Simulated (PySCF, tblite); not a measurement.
# GaCl3: changes of charge, electronic excitations

What do calculations give for the changes of charge, electronic excitations of GaCl3 (`[Cl][Ga]([Cl])[Cl]`)?

Computed with tblite 0.8.0 and PySCF 2.14.0 and routines of our own; the level stands in each step. Atoms count from 0.

**What is known from experiment.**

**Q: Which species do the values describe?**
A: They describe the GaCl$_3$ monomer in the gas, a planar molecule of $D_{3h}$ symmetry [2]. The vapour can also hold the chlorine-bridged dimer Ga$_2$Cl$_6$, whose bond lengths and frequencies are different and should not be compared with these.

**Q: How long is the Ga–Cl bond?**
A: Gas electron diffraction gives $2.110$ Å, a compiled value [2]. Vibrational averaging makes a diffraction distance of this kind slightly longer than the equilibrium bond length, and the more so in a hot vapour, so a calculated equilibrium length should come out somewhat shorter.

**Q: What are the vibrational frequencies?**
A: Compiled values for the gaseous monomer are $382\ \mathrm{cm^{-1}}$ for $\nu_1$ ($A_1'$), $145\ \mathrm{cm^{-1}}$ for $\nu_2$ ($A_2''$), $450\ \mathrm{cm^{-1}}$ for $\nu_3$ ($E'$) and $128\ \mathrm{cm^{-1}}$ for $\nu_4$ ($E'$) [3]. All four are old values, and that for $\nu_3$ appears to be rounded, so it is the loosest guide of the set. They are observed frequencies, not harmonic ones.

**Q: What does photoelectron spectroscopy show?**
A: Six bands are listed for the gas, with positions that are vertical ionisation energies. Four are assigned to chlorine $\pi$ orbitals, at $11.96$, $12.30$, $12.44$ and $13.20$ eV, and two to $\sigma$ bonding orbitals, at $13.96$ and $16.44$ eV [1]. The second and third bands lie only $0.14$ eV apart, so their order is a delicate matter for a calculation.

**Q: How closely should a calculation match these numbers?**
A: As compiled values, they suit a check of the general structure, the order of the modes and the pattern of ionisation energies, rather than a fine test of method.

Sources

[1] a printed reference work, on photoelectron spectra of gaseous metal halides and oxides
[2] a printed reference work, on gas-phase structures of small inorganic molecules
[3] a printed reference work, on vibrational frequencies of planar XY3 molecules and ions

This is context; the session makes no direct comparison.

## 1. The system as given

4 atoms, charge 0, multiplicity 1; geometry from: start built from the parent or by distance geometry.

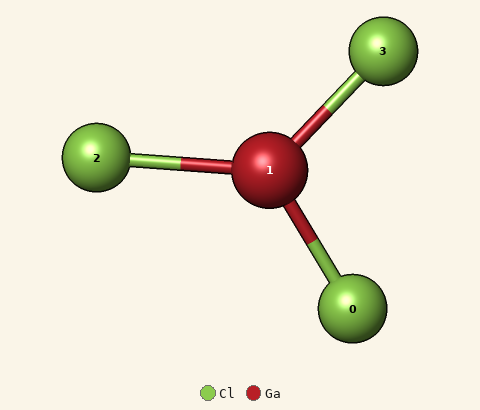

The starting geometry (chlorine green, gallium red); sticks join atoms by distance alone.

## 2. Geometry optimisation with GFN2-xTB

The job: settings as JSON, then the geometry in Å.

```
{"job": {"kind": "relax", "xc": "GFN2-xTB", "basis": "xTB"}, "charge": 0, "multiplicity": 1}
Cl    -1.073000     1.903100    -0.046100
Ga     0.083900    -0.030900     0.111200
Cl     2.493800    -0.177000    -0.046200
Cl    -1.484300    -1.685600    -0.064600
```

Started as:

```bash
$ OMP_NUM_THREADS=1 python redox_run.py task.json out
```

One launch serves the whole session: the jobs run in the order shown.

Output:

```text
step      E/eV     max force
  0    -408.43563    2.155
  1    -408.56150    2.068
  2    -409.14083    0.950
  3    -409.16364    0.848
  4    -409.20801    0.317
  5    -409.21295    0.320
  6    -409.23574    0.358
  7    -409.25503    0.333
  8    -409.27383    0.242
  9    -409.27646    0.147
 10    -409.27707    0.099
 11    -409.27741    0.082
 12    -409.27791    0.086
 13    -409.27853    0.099
 14    -409.27902    0.077
 15    -409.27921    0.032
 16    -409.27924    0.012
 17    -409.27925    0.005
```

Along the way:

```csv
step,energy from step 0 (eV),largest force (eV/Å)
0,0.0000,2.1553
1,-0.1259,2.0682
2,-0.7052,0.9503
3,-0.7280,0.8476
4,-0.7724,0.3168
5,-0.7773,0.3203
6,-0.8001,0.3583
7,-0.8194,0.3331
8,-0.8382,0.2420
9,-0.8408,0.1466
10,-0.8414,0.0990
11,-0.8418,0.0820
12,-0.8423,0.0865
13,-0.8429,0.0988
14,-0.8434,0.0772
15,-0.8436,0.0322
16,-0.8436,0.0120
17,-0.8436,0.0050
```

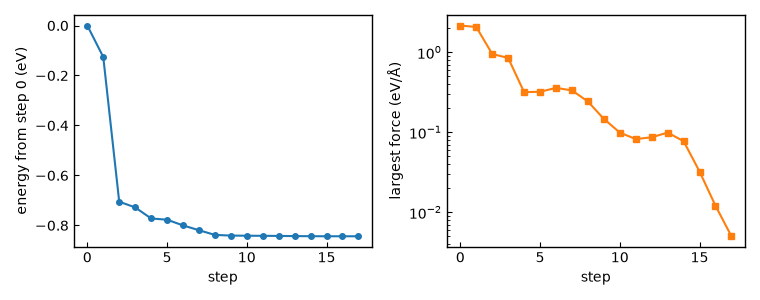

Energy and largest force along the relaxation.

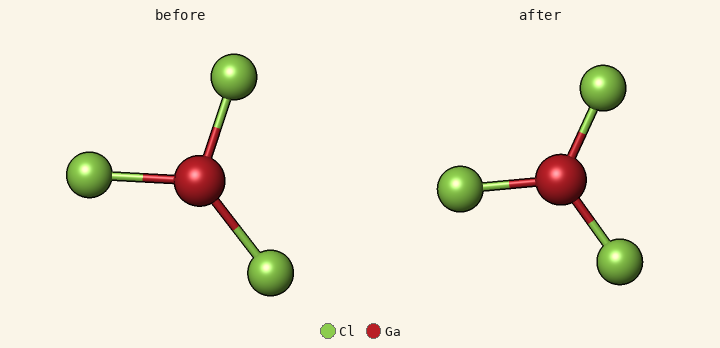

The geometry before (left) and after (right).

Distances of close pairs at the start and the end, largest changes first:

```csv
bond,before (Å),after (Å),change (Å)
Ga1–Cl2,2.419,2.089,-0.331
Ga1–Cl3,2.287,2.089,-0.198
Cl0–Ga1,2.259,2.089,-0.170
```

The final coordinates are the input of the step that follows.

## 3. Infrared spectrum with GFN2-xTB

The job: settings as JSON, then the geometry in Å.

```
{"job": {"kind": "ir", "xc": "GFN2-xTB", "basis": "xTB"}, "charge": 0, "multiplicity": 1}
Cl    -0.864384     1.900605    -0.008727
Ga     0.004538     0.001023    -0.011363
Cl     2.084593    -0.189633    -0.001522
Cl    -1.204278    -1.702449    -0.024096
```

Output:

```text
mode    cm-1     km/mol
  1     104.9      8.89
  2     105.2      8.80
  3     125.2      2.63
  4     319.6      0.00
  5     399.4     45.19
  6     399.8     45.38
ZPE 8.698  H(298)-E 26.892  G(298)-E -71.265 kJ/mol  S 329.22 J/(mol K)
```

The strongest bands and the atoms that carry them (share of the mass-weighted mode):

```csv
cm⁻¹,km/mol,atoms
105,8.9,"Cl3 46 %, Cl2 19 %, Ga1 18 %, Cl0 17 %"
105,8.8,"Cl0 38 %, Cl2 36 %, Ga1 18 %"
125,2.6,"Ga1 60 %, Cl3 13 %, Cl2 13 %, Cl0 13 %"
399,45.2,"Ga1 42 %, Cl0 33 %, Cl2 23 %"
400,45.4,"Ga1 42 %, Cl3 37 %, Cl2 15 %"
```

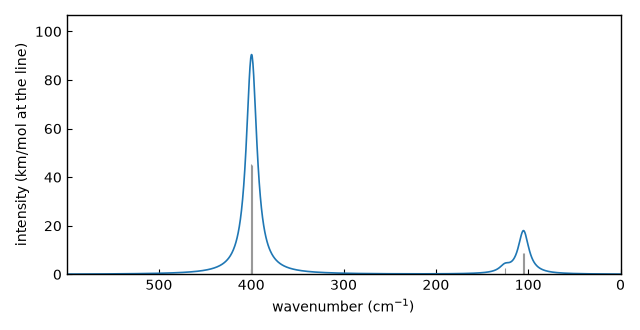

The infrared spectrum from these modes, unscaled. Lines are broadened to a width of 14 cm⁻¹ (Lorentzian).

## 4. Optimising the geometry at PBE0-D3(BJ)/def2-SVP

The job: settings as JSON, then the geometry in Å.

```
{"job": {"xc": "PBE0", "basis": "def2-SVP", "d3": "d3bj", "grid": 1, "kind": "geom"}, "charge": 0, "multiplicity": 1}
Cl    -0.864384     1.900605    -0.008727
Ga     0.004538     0.001023    -0.011363
Cl     2.084593    -0.189633    -0.001522
Cl    -1.204278    -1.702449    -0.024096
```

Output:

```text
step   0  E = -3304.24165626  max force = 0.012364
step   1  E = -3304.24242890  max force = 0.005782
step   2  E = -3304.24272864  max force = 0.001078
step   3  E = -3304.24273404  max force = 0.000731
step   4  E = -3304.24273753  max force = 0.000470
step   5  E = -3304.24273984  max force = 0.000278
optimisation converged
```

Run time: 21 s. Hardware: 1 thread of Intel Xeon Platinum 8259CL at 2.50GHz, shared host.

The steps of the relaxation:

```csv
step,energy from step 0 (eV),largest force component (eV/Å)
0,0.0000,0.6358
1,-0.0210,0.2973
2,-0.0292,0.0554
3,-0.0293,0.0376
4,-0.0294,0.0242
5,-0.0295,0.0143
```

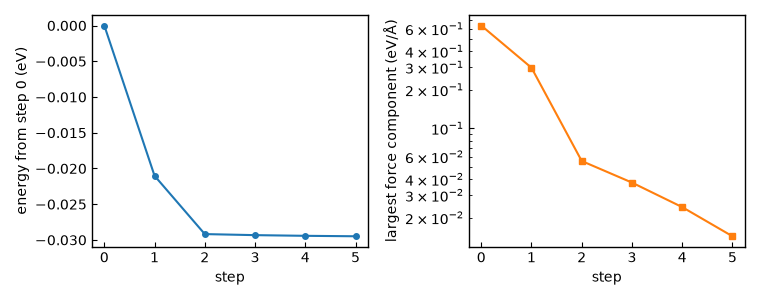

Energy and force, step by step.

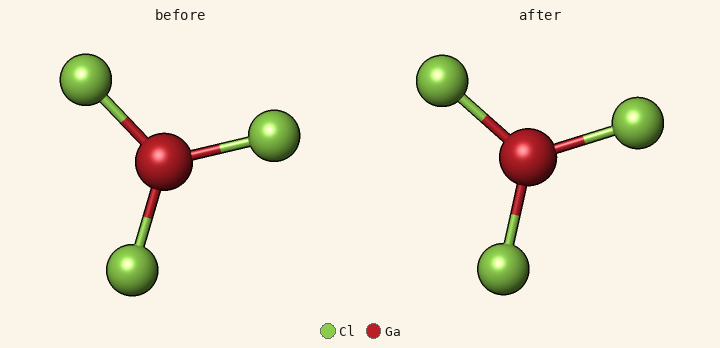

Before and after, at one scale.

Close pairs (by a distance rule), those that changed most:

```csv
bond,before (Å),after (Å),change (Å)
Ga1–Cl2,2.089,2.121,+0.032
Ga1–Cl3,2.089,2.120,+0.031
Cl0–Ga1,2.089,2.119,+0.030
```

The next job starts from the end point, and lists it.

```csv
at the end point,value
point group (found at 0.08 Å tolerance),D3h
"rotational constants (GHz, main isotopes)","2.167, 2.122, 1.072"
dipole moment (D),0.05
```

## 5. Harmonic vibrations (GaCl₃): PBE0-D3(BJ)/def2-SVP

The job: settings as JSON, then the geometry in Å.

```
{"job": {"xc": "PBE0", "basis": "def2-SVP", "d3": "d3bj", "grid": 2, "kind": "hessian"}, "charge": 0, "multiplicity": 1}
Cl    -0.740670     1.978281    -0.014716
Ga     0.008907    -0.003592    -0.013281
Cl     2.101915    -0.341971     0.031219
Cl    -1.355920    -1.625014    -0.052521
```

Output:

```text
coarse grid: 26368 points
cycle   1  E = -3304.1554385418  dE = -1.913e-01  |g| = 6.589e-01  |ddm| = 2.405e+00
cycle   2  E = -3304.0617020681  dE =  9.374e-02  |g| = 9.751e-01  |ddm| = 1.642e+00
cycle   3  E = -3304.2425607610  dE = -1.809e-01  |g| = 2.603e-02  |ddm| = 9.960e-01
cycle   4  E = -3304.2427074924  dE = -1.467e-04  |g| = 1.061e-02  |ddm| = 3.893e-02
cycle   5  E = -3304.2427391241  dE = -3.163e-05  |g| = 1.546e-03  |ddm| = 1.403e-02
cycle   6  E = -3304.2427398250  dE = -7.009e-07  |g| = 3.370e-04  |ddm| = 2.037e-03
final grid: 48528 points
cycle   7  E = -3304.2427116724  dE = -2.036e-08  |g| = 3.629e-04  |ddm| = 6.191e-04
cycle   8  E = -3304.2427116721  dE =  3.411e-10  |g| = 3.869e-04  |ddm| = 3.633e-04
cycle   9  E = -3304.2427116871  dE = -1.497e-08  |g| = 2.424e-05  |ddm| = 1.637e-04
cycle  10  E = -3304.2427116872  dE = -1.387e-10  |g| = 5.128e-06  |ddm| = 3.307e-05
cycle  11  E = -3304.2427116872  dE = -4.093e-12  |g| = 1.272e-06  |ddm| = 7.542e-06
converged SCF energy = -3304.2427116872

mode    cm-1
  1     125.3
  2     126.2
  3     138.3
  4     381.0
  5     479.2
  6     480.2
ZPE 10.348  H(298)-E 27.732  G(298)-E -68.856 kJ/mol  S 323.96 J/(mol K)
```

Wall time 54 s (1 thread of Intel Xeon Platinum 8259CL at 2.50GHz, shared host); peak memory 1.1 GiB.

Zero-point energy 10.35 kJ/mol (xTB gave 8.70).

## 6. Single point (GaCl₃): wB97X-D3(BJ)/ma-def2-TZVP

Geometry: PBE0-D3(BJ)/def2-SVP.

The job: settings as JSON, then the geometry in Å.

```
{"job": {"kind": "sp", "xc": "wB97X", "basis": "ma-def2-TZVP", "d3": "d3bj", "grid": 2}, "charge": 0, "multiplicity": 1}
Cl    -0.740670     1.978281    -0.014716
Ga     0.008907    -0.003592    -0.013281
Cl     2.101915    -0.341971     0.031219
Cl    -1.355920    -1.625014    -0.052521
```

Output:

```text
coarse grid: 26368 points
cycle   1  E = -3305.5359664450  dE = -1.755e-01  |g| = 8.505e-01  |ddm| = 1.848e+00
cycle   2  E = -3305.5345432479  dE =  1.423e-03  |g| = 1.026e+00  |ddm| = 1.112e+00
cycle   3  E = -3305.6454233730  dE = -1.109e-01  |g| = 4.540e-02  |ddm| = 5.152e-01
cycle   4  E = -3305.6460516975  dE = -6.283e-04  |g| = 2.015e-02  |ddm| = 6.510e-02
cycle   5  E = -3305.6461564718  dE = -1.048e-04  |g| = 3.869e-03  |ddm| = 1.890e-02
cycle   6  E = -3305.6461647645  dE = -8.293e-06  |g| = 4.527e-04  |ddm| = 8.956e-03
final grid: 48528 points
cycle   7  E = -3305.6461118483  dE = -1.961e-07  |g| = 1.918e-04  |ddm| = 1.084e-03
cycle   8  E = -3305.6461118711  dE = -2.273e-08  |g| = 1.238e-04  |ddm| = 3.687e-04
cycle   9  E = -3305.6461118752  dE = -4.165e-09  |g| = 6.184e-05  |ddm| = 1.100e-04
converged SCF energy = -3305.6461118752
```

It took 11 s on 1 thread of Intel Xeon Platinum 8259CL at 2.50GHz, shared host; peak memory 0.64 GiB.

Orbitals, density, ELF and potential are computed afterwards from the orbital file.

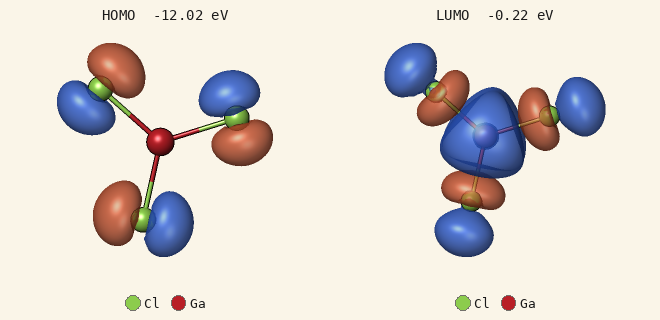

wB97X/ma-def2-TZVP orbitals near the gap, drawn at the value that encloses 70 % of each; the two colours are the two signs.

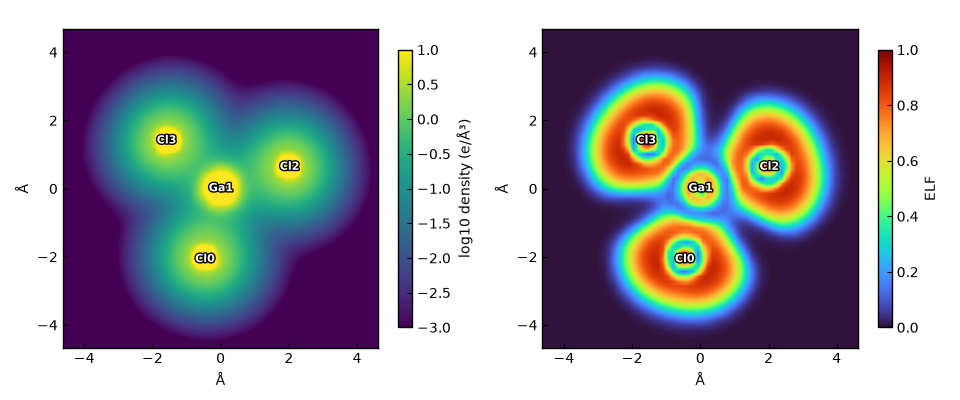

Density (left) and ELF (right) in a plane through or near 4 of the atoms.

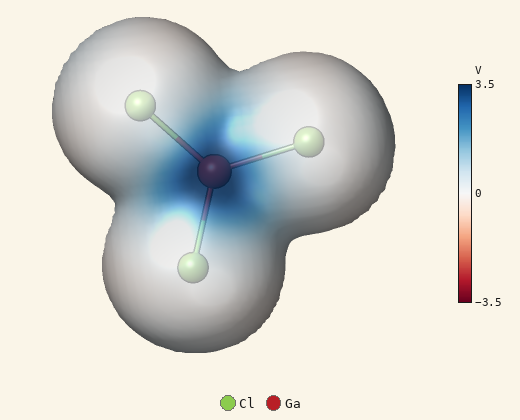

The potential that a unit positive charge feels on the 0.002 e/bohr³ surface, from -0.21 V near Cl0 to 3.50 V near Ga1.

## 7. Single point (GaCl3+ (doublet)): wB97X-D3(BJ)/ma-def2-TZVP

Geometry: PBE0-D3(BJ)/def2-SVP, that of another charge or spin state.

The job: settings as JSON, then the geometry in Å.

```
{"job": {"kind": "sp", "xc": "wB97X", "basis": "ma-def2-TZVP", "d3": "d3bj", "grid": 2}, "charge": 1, "multiplicity": 2}
Cl    -0.740670     1.978281    -0.014716
Ga     0.008907    -0.003592    -0.013281
Cl     2.101915    -0.341971     0.031219
Cl    -1.355920    -1.625014    -0.052521
```

Output:

```text
final grid: 48528 points
cycle   1  E = -3305.1981087670  dE = -3.492e-10  |g| = 1.305e-05  |ddm| = 3.115e-05
converged SCF energy = -3305.1981087670
```

Run time: 67 s. Hardware: 1 thread of Intel Xeon Platinum 8259CL at 2.50GHz, shared host; peak memory 0.72 GiB.

## 8. Geometry optimisation with GFN2-xTB

This step treats GaCl3+ (doublet), labelled `[Cl][Ga]([Cl])[Cl+]` (the label fixes atoms and charge, not where charge and spin sit).

The job: settings as JSON, then the geometry in Å.

```
{"job": {"kind": "relax", "xc": "GFN2-xTB", "basis": "xTB"}, "charge": 1, "multiplicity": 2}
Cl    -0.724400     1.972200    -0.020000
Ga    -0.001800     0.005100    -0.036300
Cl     2.119400    -0.349600     0.034400
Cl    -1.358400    -1.610400    -0.073100
```

Output:

```text
step      E/eV     max force
  0    -394.04072    0.407
  1    -394.04475    0.292
  2    -394.04921    0.034
  3    -394.04925    0.033
  4    -394.04942    0.021
  5    -394.04944    0.018
  6    -394.04948    0.023
  7    -394.04951    0.023
  8    -394.04954    0.015
  9    -394.04955    0.009
```

Along the way:

```csv
step,energy from step 0 (eV),largest force (eV/Å)
0,0.0000,0.4068
1,-0.0040,0.2916
2,-0.0085,0.0335
3,-0.0085,0.0333
4,-0.0087,0.0209
5,-0.0087,0.0182
6,-0.0088,0.0234
7,-0.0088,0.0230
8,-0.0088,0.0151
9,-0.0088,0.0088
```

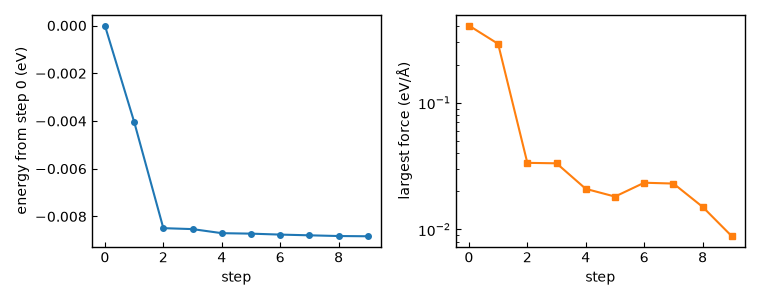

Energy and force, step by step.

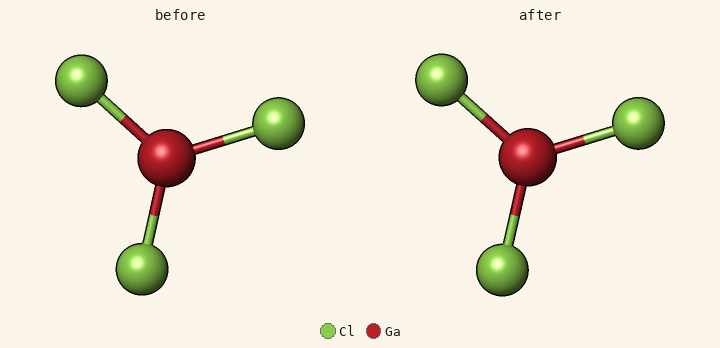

The geometry before (left) and after (right).

Close pairs (by a distance rule), those that changed most:

```csv
bond,before (Å),after (Å),change (Å)
Cl0–Ga1,2.096,2.128,+0.032
Ga1–Cl2,2.152,2.125,-0.027
Ga1–Cl3,2.110,2.125,+0.015
```

The next job starts from the end point, and lists it.

## 9. Vibrational analysis with GFN2-xTB

The job: settings as JSON, then the geometry in Å.

```
{"job": {"kind": "ir", "xc": "GFN2-xTB", "basis": "xTB"}, "charge": 1, "multiplicity": 2}
Cl    -0.728682     1.991891    -0.024412
Ga     0.014108    -0.001740    -0.022112
Cl     2.109634    -0.351053     0.029398
Cl    -1.360359    -1.621849    -0.077881
```

Output:

```text
mode    cm-1     km/mol
  1      57.1      0.36
  2      58.6      0.42
  3     124.5      0.07
  4     290.3      0.00
  5     331.0      0.27
  6     334.1      0.31
ZPE 7.151  H(298)-E 26.310  G(298)-E -75.623 kJ/mol  S 341.88 J/(mol K)
```

The strongest bands and the atoms that carry them (share of the mass-weighted mode):

```csv
cm⁻¹,km/mol,atoms
57,0.4,"Cl0 44 %, Cl3 26 %, Ga1 21 %"
59,0.4,"Cl2 43 %, Cl3 26 %, Ga1 22 %"
124,0.1,"Ga1 60 %, Cl2 13 %, Cl3 13 %, Cl0 13 %"
331,0.3,"Cl0 39 %, Ga1 39 %, Cl3 15 %"
334,0.3,"Ga1 39 %, Cl2 34 %, Cl3 26 %"
```

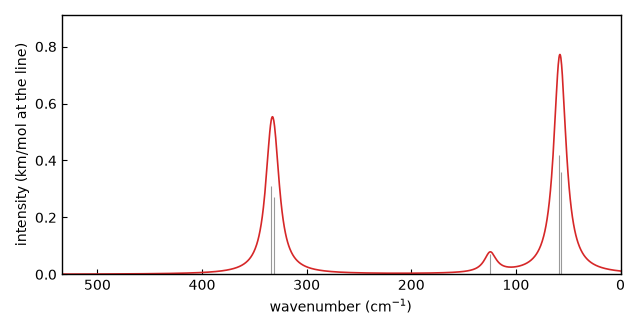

The infrared spectrum from these modes, unscaled. Lines are broadened to a width of 14 cm⁻¹ (Lorentzian).

## 10. Relaxing the molecule at PBE0-D3(BJ)/def2-SVP

This step treats GaCl₃+ (doublet), labelled `[Cl][Ga]([Cl])[Cl+]` (the label fixes atoms and charge, not where charge and spin sit).

The job: settings as JSON, then the geometry in Å.

```
{"job": {"xc": "PBE0", "basis": "def2-SVP", "d3": "d3bj", "grid": 1, "kind": "geom"}, "charge": 1, "multiplicity": 2}
Cl    -0.728682     1.991891    -0.024412
Ga     0.014108    -0.001740    -0.022112
Cl     2.109634    -0.351053     0.029398
Cl    -1.360359    -1.621849    -0.077881
```

Output:

```text
step   0  E = -3303.82113859  max force = 0.001715
step   1  E = -3303.82136537  max force = 0.003700
step   2  E = -3303.82288818  max force = 0.011041
step   3  E = -3303.82408305  max force = 0.014841
step   4  E = -3303.82612216  max force = 0.016468
step   5  E = -3303.82880616  max force = 0.013889
step   6  E = -3303.82022368  max force = 0.042715
step   7  E = -3303.83274451  max force = 0.005017
step   8  E = -3303.83283866  max force = 0.002041
step   9  E = -3303.83295156  max force = 0.001878
step  10  E = -3303.83298255  max force = 0.001638
step  11  E = -3303.83299645  max force = 0.000497
step  12  E = -3303.83299537  max force = 0.000392
optimisation converged
```

Wall time 82 s (1 thread of Intel Xeon Platinum 8259CL at 2.50GHz, shared host).

Along the way: (the energy doesn't fall at every step)

```csv
step,energy from step 0 (eV),largest force component (eV/Å)
0,0.0000,0.0882
1,-0.0062,0.1903
2,-0.0476,0.5678
3,-0.0801,0.7632
4,-0.1356,0.8468
5,-0.2086,0.7142
6,0.0249,2.1965
7,-0.3158,0.2580
8,-0.3184,0.1050
9,-0.3214,0.0966
10,-0.3223,0.0842
11,-0.3227,0.0256
12,-0.3226,0.0202
```

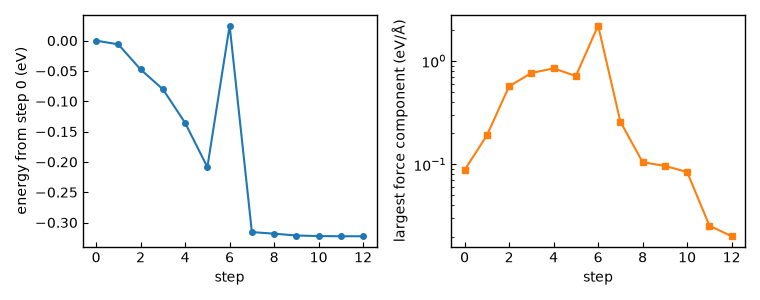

Energy and largest force along the relaxation.

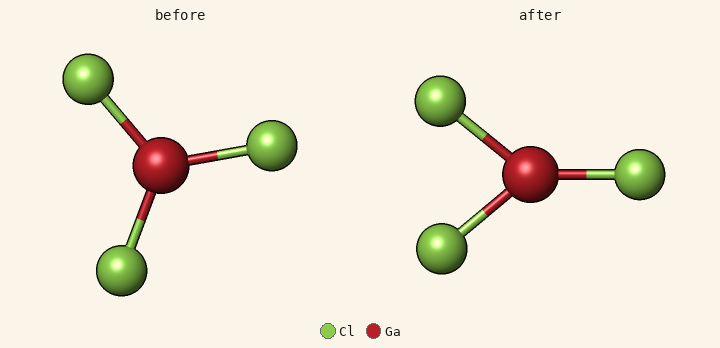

The geometry before (left) and after (right).

Close pairs (by a distance rule), those that changed most:

```csv
bond,before (Å),after (Å),change (Å)
Ga1–Cl2,2.125,2.054,-0.071
Cl0–Ga1,2.128,2.192,+0.064
Ga1–Cl3,2.125,2.186,+0.061
```

The end geometry stands in the next job.

```csv
at the end point,value
point group (found at 0.08 Å tolerance),C2v
"rotational constants (GHz, main isotopes)","3.714, 1.512, 1.074"
⟨S²⟩,0.754
```

(Part 1 of 3 ends here.)
